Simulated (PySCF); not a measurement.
# CsCl (SMILES [Cl][Cs]): CCSD(T)/def2-TZVPP (core potential)

Aim: the vertical singlet–triplet gap of CsCl at CCSD(T)/def2-TZVPP (core potential), from 2 runs. 

The calculation is run with PySCF 2.14.0.

7 further runs of the same task are left out: 1 that didn't finish, 6 set aside as unsound or not needed.

**What is known from experiment.**

The equilibrium Cs–Cl distance is 2.9063 Å by microwave spectroscopy, a compiled value [2]; another compilation gives 2.91 Å [1], which is the same length to fewer decimals. Two compiled bond energies refer to the diatomic molecule: 435 kJ/mol [4], an older figure that later values slightly exceed, and 105 kcal/mol [5], which is about 4 kJ/mol higher. Separation into the ions Cs⁺ and Cl⁻ takes 4.870 eV, a compiled experimental De [3]. This is a different quantity from the energy needed to form neutral atoms, and it is larger by about 0.3 eV, because ionizing caesium costs more than chlorine returns on taking up the electron. The equilibrium distance and De both refer to the potential minimum and can be set directly beside a static calculation, whereas a dissociation energy counted from the vibrational ground state is smaller by the zero-point energy, roughly 0.01 eV.

The compiled electric dipole moments are 10.36 D [1], 10.42 D [7] and 10.5 D [6]. The last is an old value, slightly above the modern one of about 10.4 D. For the quadrupole coupling of the ³⁵Cl nucleus, a magnitude of 3 MHz is compiled [8]; this is a rough, old figure, and later measurements give a smaller coupling, so it indicates only that the coupling is weak and is no test of a calculated field gradient.

Sources

[1] a printed reference work, on dipole moments and bond data of small molecules
[2] a printed reference work, on bond lengths and angles of gas-phase inorganic molecules
[3] a printed reference work, on ionic bond model for alkali halide molecules
[4] a printed reference work, on melting points, boiling points and bond dissociation energies
[5] a printed reference work, on polar covalence and bond energies of gaseous halides
[6] a printed reference work, on ionic character and dipole moments of diatomics
[7] a printed reference work, on bond lengths and dipole moments of small molecules
[8] a printed reference work, on nuclear quadrupole coupling in diatomic halides

The runs below aren't set against these values.

### Step 1. The system as given

The species is CsCl (2 atoms), meant as a singlet with charge 0. SMILES: `[Cl][Cs]`. The bond length is the measured one.

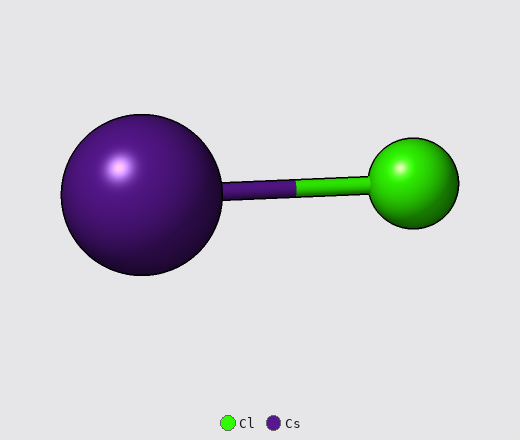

The structure, seen from a chosen angle (chlorine green, caesium purple).

### Step 2. A single-point energy at CCSD(T)/def2-TZVPP (core potential)

Contents of calc.py:

```python
from pyscf import gto, scf, cc

system = gto.Mole()
system.atom = '''
Cl       0.000000       0.000000       0.000000
Cs       0.000000       0.000000       2.906272
'''
system.ecp = {'Cs': 'def2-svp'}
system.max_memory = 1860
system.spin = 0
system.basis = 'def2-tzvpp'
system.charge = 0
system.verbose = 4
system.build()

calc0 = scf.RHF(system)
calc0.conv_tol = 1e-10
calc0.kernel()
if not calc0.converged:
    calc0 = calc0.newton().run(calc0.mo_coeff, calc0.mo_occ)

mycc = cc.CCSD(calc0, frozen=5)
mycc.kernel()
e_t = mycc.ccsd_t()
energy = mycc.e_tot + e_t
print(f'total energy: {energy:.8f} hartree')
```

On the command line:

```
$ OMP_NUM_THREADS=1 python calc.py
```

Standard output:

```text
PySCF version 2.14.0

[INPUT] num. atoms = 2
[INPUT] num. electrons = 26
[INPUT] charge = 0
[INPUT] spin (= nelec alpha-beta = 2S) = 0
[INPUT] symmetry False subgroup None
[INPUT] Mole.unit = angstrom
[INPUT] Symbol           X                Y                Z      unit          X                Y                Z       unit  Magmom
[INPUT]  1 Cl     0.000000000000   0.000000000000   0.000000000000 AA    0.000000000000   0.000000000000   0.000000000000 Bohr   0.0
[INPUT]  2 Cs     0.000000000000   0.000000000000   2.906272000000 AA    0.000000000000   0.000000000000   5.492058123492 Bohr   0.0

nuclear repulsion = 27.8584087348879
number of shells = 26
number of NR pGTOs = 110
number of NR cGTOs = 78
basis = def2-tzvpp
ecp = {'Cs': 'def2-svp'}

******** <class 'pyscf.scf.hf.RHF'> ********
method = RHF
initial guess = minao
damping factor = 0
level_shift factor = 0
DIIS = <class 'pyscf.scf.diis.CDIIS'>
diis_start_cycle = 1
diis_space = 8
diis_damp = 0
SCF conv_tol = 1e-10
SCF conv_tol_grad = None
SCF max_cycles = 50
direct_scf = True
direct_scf_tol = 1e-13
Set gradient conv threshold to 1e-05
Initial guess from minao.
init E= -475.832908101503
  HOMO = -0.549536207113773  LUMO = -0.145812639192869  gap/eV = 10.98588
cycle= 1 E= -479.407789667639  delta_E= -3.57  |g|= 0.436  |ddm|= 1.89
  HOMO = -0.245836361137844  LUMO = -0.0104760982387475  gap/eV = 6.40448
cycle= 2 E= -479.447329474153  delta_E= -0.0395  |g|= 0.165  |ddm|= 0.655
  HOMO = -0.332698734737447  LUMO = -0.00644321317244234  gap/eV = 8.87786
cycle= 3 E= -479.45254439441  delta_E= -0.00521  |g|= 0.0218  |ddm|= 0.166
  HOMO = -0.331844356184308  LUMO = -0.00625219289917922  gap/eV = 8.85981
cycle= 4 E= -479.452628157956  delta_E= -8.38e-05  |g|= 0.00253  |ddm|= 0.0252
  HOMO = -0.33145023967534  LUMO = -0.0061544133998872  gap/eV = 8.85175
cycle= 5 E= -479.452632733927  delta_E= -4.58e-06  |g|= 0.000649  |ddm|= 0.00756
  HOMO = -0.33162083722992  LUMO = -0.0061011594868603  gap/eV = 8.85784
cycle= 6 E= -479.452633108152  delta_E= -3.74e-07  |g|= 0.000111  |ddm|= 0.00234
  HOMO = -0.331584854361708  LUMO = -0.00610719652975078  gap/eV = 8.85670
cycle= 7 E= -479.452633120217  delta_E= -1.21e-08  |g|= 2.31e-05  |ddm|= 0.000403
  HOMO = -0.331583710538241  LUMO = -0.00610696910523245  gap/eV = 8.85667
cycle= 8 E= -479.452633120667  delta_E= -4.5e-10  |g|= 5.02e-06  |ddm|= 8.55e-05
  HOMO = -0.33158400072084  LUMO = -0.00610735268381646  gap/eV = 8.85667
cycle= 9 E= -479.452633120691  delta_E= -2.4e-11  |g|= 8.91e-07  |ddm|= 2.2e-05
  HOMO = -0.331583861428676  LUMO = -0.00610737926362859  gap/eV = 8.85667
Extra cycle  E= -479.452633120691  delta_E= -3.98e-13  |g|= 4.34e-07  |ddm|= 1.88e-06
converged SCF energy = -479.452633120691

******** <class 'pyscf.cc.ccsd.CCSD'> ********
CC2 = 0
CCSD nocc = 8, nmo = 73
frozen orbitals 5
max_cycle = 50
direct = 0
conv_tol = 1e-07
conv_tol_normt = 1e-05
diis_space = 6
diis_start_cycle = 0
diis_start_energy_diff = 1e+09
Init t2, MP2 energy = -479.789776492258  E_corr(MP2) -0.337143371566332
Init E_corr(CCSD) = -0.337143371566403
cycle = 1  E_corr(CCSD) = -0.358060123636871  dE = -0.0209167521  norm(t1,t2) = 0.0348557
cycle = 2  E_corr(CCSD) = -0.363617433683533  dE = -0.00555731005  norm(t1,t2) = 0.00950023
cycle = 3  E_corr(CCSD) = -0.36459308265591  dE = -0.000975648972  norm(t1,t2) = 0.00435702
cycle = 4  E_corr(CCSD) = -0.365134142091146  dE = -0.000541059435  norm(t1,t2) = 0.00163322
cycle = 5  E_corr(CCSD) = -0.365117822681589  dE = 1.63194096e-05  norm(t1,t2) = 0.000753479
cycle = 6  E_corr(CCSD) = -0.365088328713713  dE = 2.94939679e-05  norm(t1,t2) = 0.00037546
cycle = 7  E_corr(CCSD) = -0.365086869237375  dE = 1.45947634e-06  norm(t1,t2) = 0.00010115
cycle = 8  E_corr(CCSD) = -0.365088269096905  dE = -1.39985953e-06  norm(t1,t2) = 4.78831e-05
cycle = 9  E_corr(CCSD) = -0.365090849527962  dE = -2.58043106e-06  norm(t1,t2) = 2.18842e-05
cycle = 10  E_corr(CCSD) = -0.36509097008727  dE = -1.20559308e-07  norm(t1,t2) = 7.17408e-06
cycle = 11  E_corr(CCSD) = -0.365091036215223  dE = -6.61279527e-08  norm(t1,t2) = 2.65257e-06
CCSD converged
E(CCSD) = -479.8177241569066  E_corr = -0.3650910362152228
CCSD(T) correction = -0.0123847431872348
total energy: -479.83010890 hartree
```

Wall time 11 s (1 thread of Arm Neoverse V2, shared host); peak memory 0.3 GiB.

### Step 3. The triplet

Contents of mol.xyz:

```xyz
2

Cl     0.000000     0.000000     0.000000
Cs     0.000000     0.000000     2.906272
```

Contents of run.py:

```python
from pyscf import gto, scf, cc

mol = gto.Mole()
mol.atom = 'mol.xyz'
mol.charge = 0
mol.basis = 'def2-tzvpp'
mol.verbose = 3
mol.spin = 2
mol.max_memory = 1860
mol.ecp = {'Cs': 'def2-svp'}
mol.build()

hf = scf.UHF(mol)
hf.conv_tol = 1e-10
hf.kernel()
if not hf.converged:
    hf = hf.newton().run(hf.mo_coeff, hf.mo_occ)

mycc = cc.CCSD(hf, frozen=5)
mycc.kernel()
e_t = mycc.ccsd_t()
e_final = mycc.e_tot + e_t
print('Final energy', e_final)
```

On the command line:

```
$ OMP_NUM_THREADS=1 python run.py
```

Standard output:

```text
WARN: HOMO -0.145812639192869 >= LUMO -0.549536207113773

converged SCF energy = -479.305483680437  <S^2> = 2.0106318  2S+1 = 3.0070795
E(UCCSD) = -479.6473775470442  E_corr = -0.3418938666074431
UCCSD(T) correction = -0.0109470342521805
Final energy -479.6583245812964
```

Run time: 62 s. Hardware: 1 thread of Arm Neoverse V2, shared host; peak memory 1.3 GiB.

### Step 4. Summary of results

At CCSD(T)/def2-TZVPP (core potential), 5 core orbitals frozen:

```
                                                           quantity          value
                                              singlet: total energy  -479.83011 Eh
                      singlet: dipole moment (Hartree–Fock density)        10.82 D
                       singlet: HOMO energy (Hartree–Fock orbitals)       -9.02 eV
                       singlet: LUMO energy (Hartree–Fock orbitals)       -0.17 eV
                     singlet: HOMO–LUMO gap (Hartree–Fock orbitals)        8.86 eV
               singlet: correlation energy (5 core orbitals frozen)     -377.5 mEh
                                            singlet: (T) correction     -12.38 mEh
                                             singlet: T1 diagnostic          0.006
                                              triplet: total energy  -479.65832 Eh
                      triplet: dipole moment (Hartree–Fock density)         2.82 D
triplet: HOMO energy (Hartree–Fock orbitals) (highest over α and β)       -3.34 eV
 triplet: LUMO energy (Hartree–Fock orbitals) (lowest over α and β)       -2.26 eV
               triplet: correlation energy (5 core orbitals frozen)     -352.8 mEh
                                            triplet: (T) correction     -10.95 mEh
                         triplet: ⟨S²⟩ of the reference determinant          2.011
                                             triplet: T1 diagnostic          0.018
                   vertical energy of the triplet above the singlet       4.674 eV
```

In words: At this shape the triplet lies 4.67 eV (451 kJ/mol) above the singlet. The triples (singlet) make up 3.3 % of the correlation energy. The triples (triplet) make up 3.1 % of the correlation energy.
